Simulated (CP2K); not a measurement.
# PM6 run of IF (iodine monofluoride)

Aim: the energy change on altering one bond length of IF (iodine monofluoride) at PM6, from 2 runs. 

The calculation is run with CP2K 2026.2.

8 further runs of the same task are left out: 6 that didn't finish, 2 set aside as unsound or not needed.

**What is known from experiment.**

Q: How long is the bond?
A: Microwave spectroscopy gives an equilibrium distance rₑ of 1.9097813 ± 0.0000038 Å, a compiled value [4] that compares directly with the minimum of a calculated potential curve. An older compiled length, 1.906 Å [5], is about 0.004 Å shorter and is best set aside.

Q: How strong is the bond?
A: Reference works give a dissociation energy of 66.2 kcal/mol [6] and an experimental bond energy of 67.0 kcal/mol [7]. The calculated well depth should lie higher than a dissociation energy from the ground vibrational level by the zero-point energy, roughly 0.9 kcal/mol. Leaving out spin-orbit coupling raises the calculated bond energy by a further 7 kcal/mol or so, mainly because the free iodine atom is then not stabilised.

Q: What is the enthalpy of formation?
A: For the gas formed from the elements, compiled values are −94.8 ± 3.8 kJ/mol at 298 K [2] and a standard value of −22.86 kcal/mol [1]; these agree within the stated uncertainty. At 0 K they are −92.9 ± 3.8 kJ/mol [2] and −22.192 ± 0.9 kcal/mol [3], which are nearly identical once converted.

Q: How much energy removes an electron?
A: The compiled first ionization energy is 10.62 eV, from experimental work of 1984 [2]. Spin-orbit splitting of the cation's ²Π ground state lowers the first threshold by roughly 0.3 eV relative to a calculation without it.

Sources

[1] a printed reference work, on standard formation enthalpies of inorganic substances
[2] a printed reference work, on gas-phase ionization energies and ion formation enthalpies
[3] a printed reference work, on enthalpies of formation of small gas molecules
[4] a printed reference work, on nuclear moments and diatomic microwave bond lengths
[5] a printed reference work, on bond force constants and lengths of diatomic molecules
[6] a printed reference work, on thermodynamic properties of gaseous interhalogen compounds
[7] a printed reference work, on polar covalence and bond energies of gaseous halides

This is context; the session makes no direct comparison.

## 1. Starting point

The species is IF (2 atoms), meant as a singlet with charge 0. SMILES: `FI`. The bond length is the measured one.

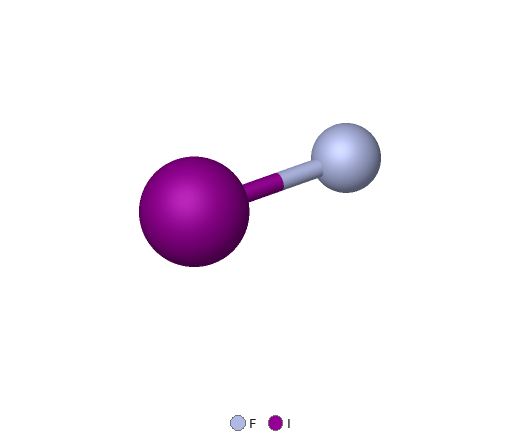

The structure, seen from a chosen angle (fluorine light blue, iodine purple).

## 2. A single-point energy at PM6

Input file molecule.xyz:

```xyz
2

F      0.000000     0.000000     0.000000
I      0.000000     0.000000     1.909759
```

Input file gas.inp:

```
&FORCE_EVAL
   METHOD QS
   &DFT
      CHARGE 0
      MULTIPLICITY 1
      &QS
         METHOD PM6
         EPS_DEFAULT 1.0E-10
         &SE
            &COULOMB
               CUTOFF [angstrom] 50
               RC_RANGE [angstrom] 0
            &END COULOMB
            &EXCHANGE
               CUTOFF [angstrom] 50
               RC_RANGE [angstrom] 0
            &END EXCHANGE
         &END SE
      &END QS
      &POISSON
         PERIODIC NONE
         POISSON_SOLVER ANALYTIC
      &END POISSON
      &SCF
         SCF_GUESS ATOMIC
         EPS_SCF 1.0E-07
         MAX_SCF 100
         ADDED_MOS 8
         &DIAGONALIZATION
            ALGORITHM STANDARD
         &END DIAGONALIZATION
         &MIXING
            METHOD DIRECT_P_MIXING
            ALPHA 0.4
         &END MIXING
      &END SCF
      &PRINT
         &MOMENTS
            PERIODIC F
            REFERENCE COM
            MAX_MOMENT 1
         &END MOMENTS
         &MO ON
            ENERGIES T
            OCCUPATION_NUMBERS T
            NDIGITS 6
            &EACH
               QS_SCF 0
            &END EACH
            ADD_LAST NUMERIC
         &END MO
         &HIRSHFELD OFF
         &END HIRSHFELD
      &END PRINT
   &END DFT
   &SUBSYS
      &CELL
         ABC [angstrom] 12 12 13.9
         PERIODIC NONE
      &END CELL
      &TOPOLOGY
         COORD_FILE_NAME molecule.xyz
         COORD_FILE_FORMAT XYZ
         &CENTER_COORDINATES
         &END CENTER_COORDINATES
      &END TOPOLOGY
   &END SUBSYS
&END FORCE_EVAL

&GLOBAL
   PROJECT gas
   RUN_TYPE ENERGY
   PRINT_LEVEL MEDIUM
&END GLOBAL
```

Run with:

```
$ OMP_NUM_THREADS=1 cp2k.psmp -i gas.inp > gas.out 2>&1
```

The log of the run:

```text
CP2K| version string:                                       CP2K version 2026.2
[...]
 GLOBAL| Method name                                                        CP2K
[...]
 GLOBAL| Run type                                                         ENERGY
[...]
 *** WARNING in qs_environment.F:2210 :: More added MOs requested than     ***
 *** available. The full set of unoccupied MOs will be used. Use           ***
 *** 'ADDED_MOS -1' to always use all available MOs and to get rid of this ***
[...]
                             - Atoms:                                          2
[...]
                             - Spherical basis functions:                     13
[...]
 Number of electrons:                                                         14
[...]
     1 P_Mix/Diag. 0.40E+00    0.0     1.49656511       -25.6238183027 -2.56E+01
[...]
    16 DIIS/Diag.  0.58E-07    0.0     0.00000003       -26.4457582311 -5.99E-12
  *** SCF run converged in    16 steps ***
  Core-core repulsion energy [eV]:                            287.69242295302325
  Core Hamiltonian energy [eV]:                             -1191.22241267975824
  Two-electron integral energy [eV]:                          367.80862224357691
  Electronic energy [eV]:                                   -1007.31810155796984
  Total energy [eV]:                                         -719.62567860494653
  Atomic reference energy [eV]:                               718.21198862438825
  Heat of formation [kcal/mol]:                               -32.60046799907067
[...]
 SE_DIPOLE| Moment [Debye]          0.00000000      -0.00000000      -1.97186008
 SE_DIPOLE| Derivative [a.u.]       0.00000000       0.00000000       0.00000000
 ENERGY| Total FORCE_EVAL ( QS ) energy [hartree]            -26.445758231129446
[...]
```

Run time: 0.4 s. Hardware: 1 thread of Arm Neoverse N1, shared host; peak memory 0.14 GiB.

## 3. The distorted shape

Input file molecule.xyz:

```xyz
2

F      0.000000     0.000000    -2.291741
I      0.000000     0.000000     1.909759
```

Input file gas.inp:

```
&GLOBAL
  PROJECT gas
  RUN_TYPE ENERGY
  PRINT_LEVEL MEDIUM
&END GLOBAL
&FORCE_EVAL
  METHOD QUICKSTEP
  &DFT
    &QS
      METHOD PM6
      EPS_DEFAULT 1.0E-10
      &SE
        &COULOMB
          CUTOFF [angstrom] 50
          RC_RANGE [angstrom] 0
        &END COULOMB
        &EXCHANGE
          CUTOFF [angstrom] 50
          RC_RANGE [angstrom] 0
        &END EXCHANGE
      &END SE
    &END QS
    &POISSON
      PERIODIC NONE
      POISSON_SOLVER ANALYTIC
    &END POISSON
    &SCF
      SCF_GUESS ATOMIC
      EPS_SCF 1.0E-07
      MAX_SCF 100
      ADDED_MOS 8
      &DIAGONALIZATION
        ALGORITHM STANDARD
      &END DIAGONALIZATION
      &MIXING
        METHOD DIRECT_P_MIXING
        ALPHA 0.4
      &END MIXING
    &END SCF
    &PRINT
      &MOMENTS
        PERIODIC F
        REFERENCE COM
        MAX_MOMENT 1
      &END MOMENTS
      &MO ON
        ENERGIES T
        OCCUPATION_NUMBERS T
        NDIGITS 6
        &EACH
          QS_SCF 0
        &END EACH
        ADD_LAST NUMERIC
      &END MO
      &HIRSHFELD OFF
      &END HIRSHFELD
    &END PRINT
  &END DFT
  &SUBSYS
    &CELL
      ABC 12 12 16.2
      PERIODIC NONE
    &END CELL
    &TOPOLOGY
      COORD_FILE_NAME molecule.xyz
      COORD_FILE_FORMAT XYZ
      &CENTER_COORDINATES
      &END CENTER_COORDINATES
    &END TOPOLOGY
  &END SUBSYS
&END FORCE_EVAL
```

Run with:

```
$ OMP_NUM_THREADS=1 cp2k.psmp gas.inp > gas.out
```

The log of the run:

```text
CP2K| version string:                                       CP2K version 2026.2
[...]
 GLOBAL| Method name                                                        CP2K
[...]
 GLOBAL| Run type                                                         ENERGY
[...]
 *** WARNING in qs_environment.F:2210 :: More added MOs requested than     ***
 *** available. The full set of unoccupied MOs will be used. Use           ***
 *** 'ADDED_MOS -1' to always use all available MOs and to get rid of this ***
[...]
                             - Atoms:                                          2
[...]
                             - Spherical basis functions:                     13
[...]
 Number of electrons:                                                         14
[...]
     1 P_Mix/Diag. 0.40E+00    0.0     1.34290353       -25.6888781018 -2.57E+01
[...]
    13 DIIS/Diag.  0.17E-06    0.0     0.00000004       -26.2132419871 -8.11E-11
  *** SCF run converged in    13 steps ***
  Core-core repulsion energy [eV]:                            157.26748592202151
  Core Hamiltonian energy [eV]:                             -1174.45212092497582
  Two-electron integral energy [eV]:                          607.77209033486645
  Electronic energy [eV]:                                    -870.56607575754254
  Total energy [eV]:                                         -713.29858983552117
  Atomic reference energy [eV]:                               718.21198862438825
  Heat of formation [kcal/mol]:                               113.30567676505211
[...]
 SE_DIPOLE| Moment [Debye]         -0.00000000      -0.00000000       1.00185997
 SE_DIPOLE| Derivative [a.u.]       0.00000000       0.00000000       0.00000000
 ENERGY| Total FORCE_EVAL ( QS ) energy [hartree]            -26.213241987090612
[...]
```

It took 0.4 s on 1 thread of Arm Neoverse N1, shared host; peak memory 0.14 GiB.

## 4. Outcome

At PM6:

| quantity | value |
| --- | --- |
| first shape: total energy | -26.44576 Eh |
| first shape: dipole moment | 1.97 D |
| first shape: HOMO energy | -10.77 eV |
| first shape: LUMO energy | -2.71 eV |
| first shape: HOMO–LUMO gap | 8.05 eV |
| first shape: heat of formation | -32.6 kcal/mol |
| distorted shape: total energy | -26.21324 Eh |
| distorted shape: dipole moment | 1.00 D |
| distorted shape: HOMO energy | -9.30 eV |
| distorted shape: LUMO energy | -6.17 eV |
| distorted shape: HOMO–LUMO gap | 3.13 eV |
| distorted shape: heat of formation | 113.3 kcal/mol |
| energy change with the F1–I2 bond stretched from 1.910 to 4.202 Å | 6.327 eV |

**Reading.** One bond (distorted shape) is far stretched, which a spin-restricted single reference describes badly. With the F1–I2 bond stretched from 1.910 to 4.202 Å the energy rises by 6.33 eV (146 kcal/mol). The first shape isn't relaxed at this level, so the change isn't measured from a minimum. A restricted reference can't describe the breaking bond well at this length.
